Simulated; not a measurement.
**SiH3Br (SMILES [SiH3]Br): RPA@PBE0/def2-TZVP**

Aim: the energy change on altering one bond length of SiH3Br at RPA@PBE0/def2-TZVP, from 2 runs. 

The results are computed with an electronic-structure code.

54 further runs of the same task are left out: 1 that didn't finish, 53 set aside as unsound or not needed.

**What is known from experiment.**

All values here refer to gaseous SiH₃Br and are taken from reference compilations.

Microwave spectroscopy gives the Si–Br bond length. One compilation lists 2.210 Å [4]; another lists 2.209 Å [3], an old value that is labelled as an equilibrium length but is probably an effective one. An effective length includes zero-point motion and would normally exceed the minimum-energy distance by a few thousandths of an ångström, more than the difference between the two entries.

Four of the molecule's six fundamentals, all from vibrational spectroscopy, are given here. The two Si–H stretches nearly coincide, with the symmetric ν₁ (a₁) at 2200 cm⁻¹ and the degenerate ν₄ (e) at 2196 cm⁻¹ [2]. The symmetric SiH₃ deformation ν₂ (a₁) lies at 930 cm⁻¹, and the Si–Br stretch ν₃ (a₁) at 430 cm⁻¹ [2]. These are observed transitions, not harmonic frequencies. Anharmonicity matters most for the Si–H stretches, whose harmonic wavenumbers lie higher by roughly 80 cm⁻¹, far more than the separation of ν₁ and ν₄.

Gas-phase measurement of the electric dipole moment gives a total of 1.33 ± 0.03 D [1].

Photoelectron spectroscopy of the gas gives a Si 2p binding energy of 108.0 eV [5], quoted as one energy for the 2p level as a whole.

Sources

[1] a printed reference work, on gas-phase electric dipole moments of inorganic molecules
[2] a printed reference work, on vibrational frequencies of small polyatomic molecules
[3] a printed reference work, on microwave rotational spectra and molecular bond lengths
[4] a printed reference work, on gas-phase molecular structures of inorganic molecules
[5] a printed reference work, on core-level binding energies from photoelectron spectroscopy

This is context; the session makes no direct comparison.

### 1 The structure to begin with

SiH3Br has 5 atoms, charge 0, and is taken as a singlet. As SMILES, `[SiH3]Br`. Geometry: relaxed at PBE0-D4/def2-TZVP.

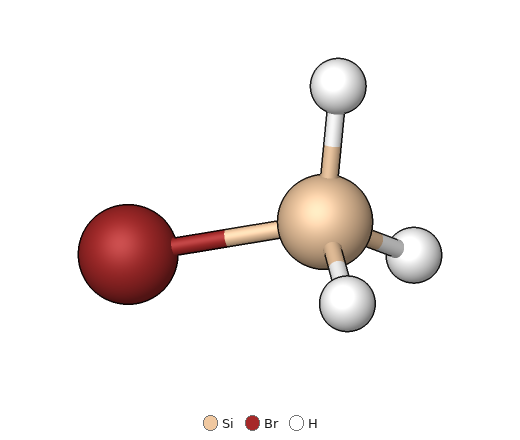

The structure, seen from a chosen angle (silicon light orange, bromine red, hydrogen white).

### 2 The energy at RPA@PBE0/def2-TZVP

Contents of in.yaml:

```yaml
crystal:
  periodic: [false, false, false]
  atoms:
    - {symbol: Si, position_ang: [-0.147420, 0.056100, -0.043220]}
    - {symbol: Br, position_ang: [1.853020, -0.705130, 0.543250]}
    - {symbol: H, position_ang: [-1.064550, -0.105170, 1.107850]}
    - {symbol: H, position_ang: [-0.625550, -0.731350, -1.202270]}
    - {symbol: H, position_ang: [-0.015510, 1.485560, -0.405610]}
basis:
  gaussian:
    orbitals: def2-TZVP
accuracy: high
correlation:
  method: rpa
  frozen_orbitals: {Br: 9, H: 0, Si: 5}
hamiltonian:
  xc: {name: PBE0}
```

Command:

```console
dft run in.yaml --threads 1 --pin off --max-ram 3480MiB --events-out events.jsonl --progress --plain --runs-dir runs
```

Standard output:

```text
Warning: RAYON_NUM_THREADS=1 ignored (pool sized by the plan → 1); use --threads N
Functional definition: PBE0
  name "PBE0"
  parameter a = 0.25
  parameter kappa = 0.804
  parameter beta = 0.06672455060314922
  exchange = (1 - a)*pbe_x(kappa = kappa, mu = beta*pi^2/3) + a*exact_x
  correlation = pbe_c(beta = beta)
1659 factors; integrals over basis functions are off by at most 4.6e-9 eV
mean field evaluation 1: about -77962.2570 eV, gradient 9.3e0 eV
mean field evaluation 2: about -77962.3391 eV, gradient 9.2e0 eV
mean field evaluation 4: about -77962.5607 eV, gradient 2.0e0 eV
mean field evaluation 8: about -77962.5715 eV, gradient 1.0e-1 eV
mean field evaluation 16: about -77962.5715 eV, gradient 7.6e-7 eV
mean field -77962.57151917 eV, -2865.0716584004 hartree, gradient 9.6e-8 eV, S^2 0.000000; 0 other end points of the search recorded, 0 dependent functions left out
14 core orbitals not correlated: weight in the atoms' cores, before any rotation towards them, 1.000 or more for the frozen orbitals, at most 0.000 for the correlated occupied ones
reference -77909.78375595 eV, -2863.1317438832 hartree; 12, 12 occupied and 77, 77 virtual orbitals, 1659 factors
Total energy: -77926.05696057 eV, -2863.7297731223 hartree
```

It took 9.6 s on 1 thread of Arm Neoverse V2, shared host; peak memory 0.3 GiB.

### 3 The distorted shape at the same level

Contents of run.yaml:

```yaml
crystal:
  periodic: [false, false, false]
  atoms:
    - symbol: Si
      position_ang: [-0.003994, 0.292314, 0.304465]
    - symbol: Br
      position_ang: [1.996446, -0.468916, 0.890935]
    - symbol: H
      position_ang: [-0.921124, 0.131044, 1.455535]
    - symbol: H
      position_ang: [-0.625550, -0.731350, -1.202270]
    - symbol: H
      position_ang: [0.127916, 1.721774, -0.057925]
basis:
  gaussian:
    orbitals: def2-TZVP
hamiltonian:
  xc: pbe0
correlation:
  method: rpa
  frozen_orbitals: {Br: 9, H: 0, Si: 5}
accuracy: high
```

Command:

```console
dft run run.yaml --threads 1 --pin off --max-ram 3480MiB --events-out events.jsonl --progress --plain --runs-dir runs
```

Standard output, cut to the lines that bear on the results:

```text
Warning: RAYON_NUM_THREADS=1 ignored (pool sized by the plan → 1); use --threads N
[... 2 set-up lines as earlier in the session ...]
[...]
1651 factors; integrals over basis functions are off by at most 4.8e-9 eV
[...]
mean field -77961.56712363 eV, -2865.0347475453 hartree, gradient 1.7e-8 eV, S^2 0.000000; 0 other end points of the search recorded, 0 dependent functions left out
14 core orbitals not correlated: weight in the atoms' cores, before any rotation towards them, 1.000 or more for the frozen orbitals, at most 0.000 for the correlated occupied ones
reference -77908.59753206 eV, -2863.0881509592 hartree; 12, 12 occupied and 77, 77 virtual orbitals, 1651 factors
Total energy: -77925.00687202 eV, -2863.6911830802 hartree
```

It took 9.9 s on 1 thread of Arm Neoverse V2, shared host; peak memory 0.3 GiB.

### 4 Outcome

Level: RPA@PBE0/def2-TZVP, 14 core orbitals frozen.

```
                                                          quantity           value
                                         first shape: total energy  -2863.72977 Eh
                     first shape: RPA correlation energy (valence)      -598.0 mEh
                                     distorted shape: total energy  -2863.69118 Eh
                 distorted shape: RPA correlation energy (valence)      -603.0 mEh
energy change with the Si1–H4 bond stretched from 1.481 to 1.925 Å        1.050 eV
```

In words: With the Si1–H4 bond stretched from 1.481 to 1.925 Å the energy rises by 1.05 eV (101 kJ/mol). The first shape isn't relaxed at this level, so the change isn't measured from a minimum.
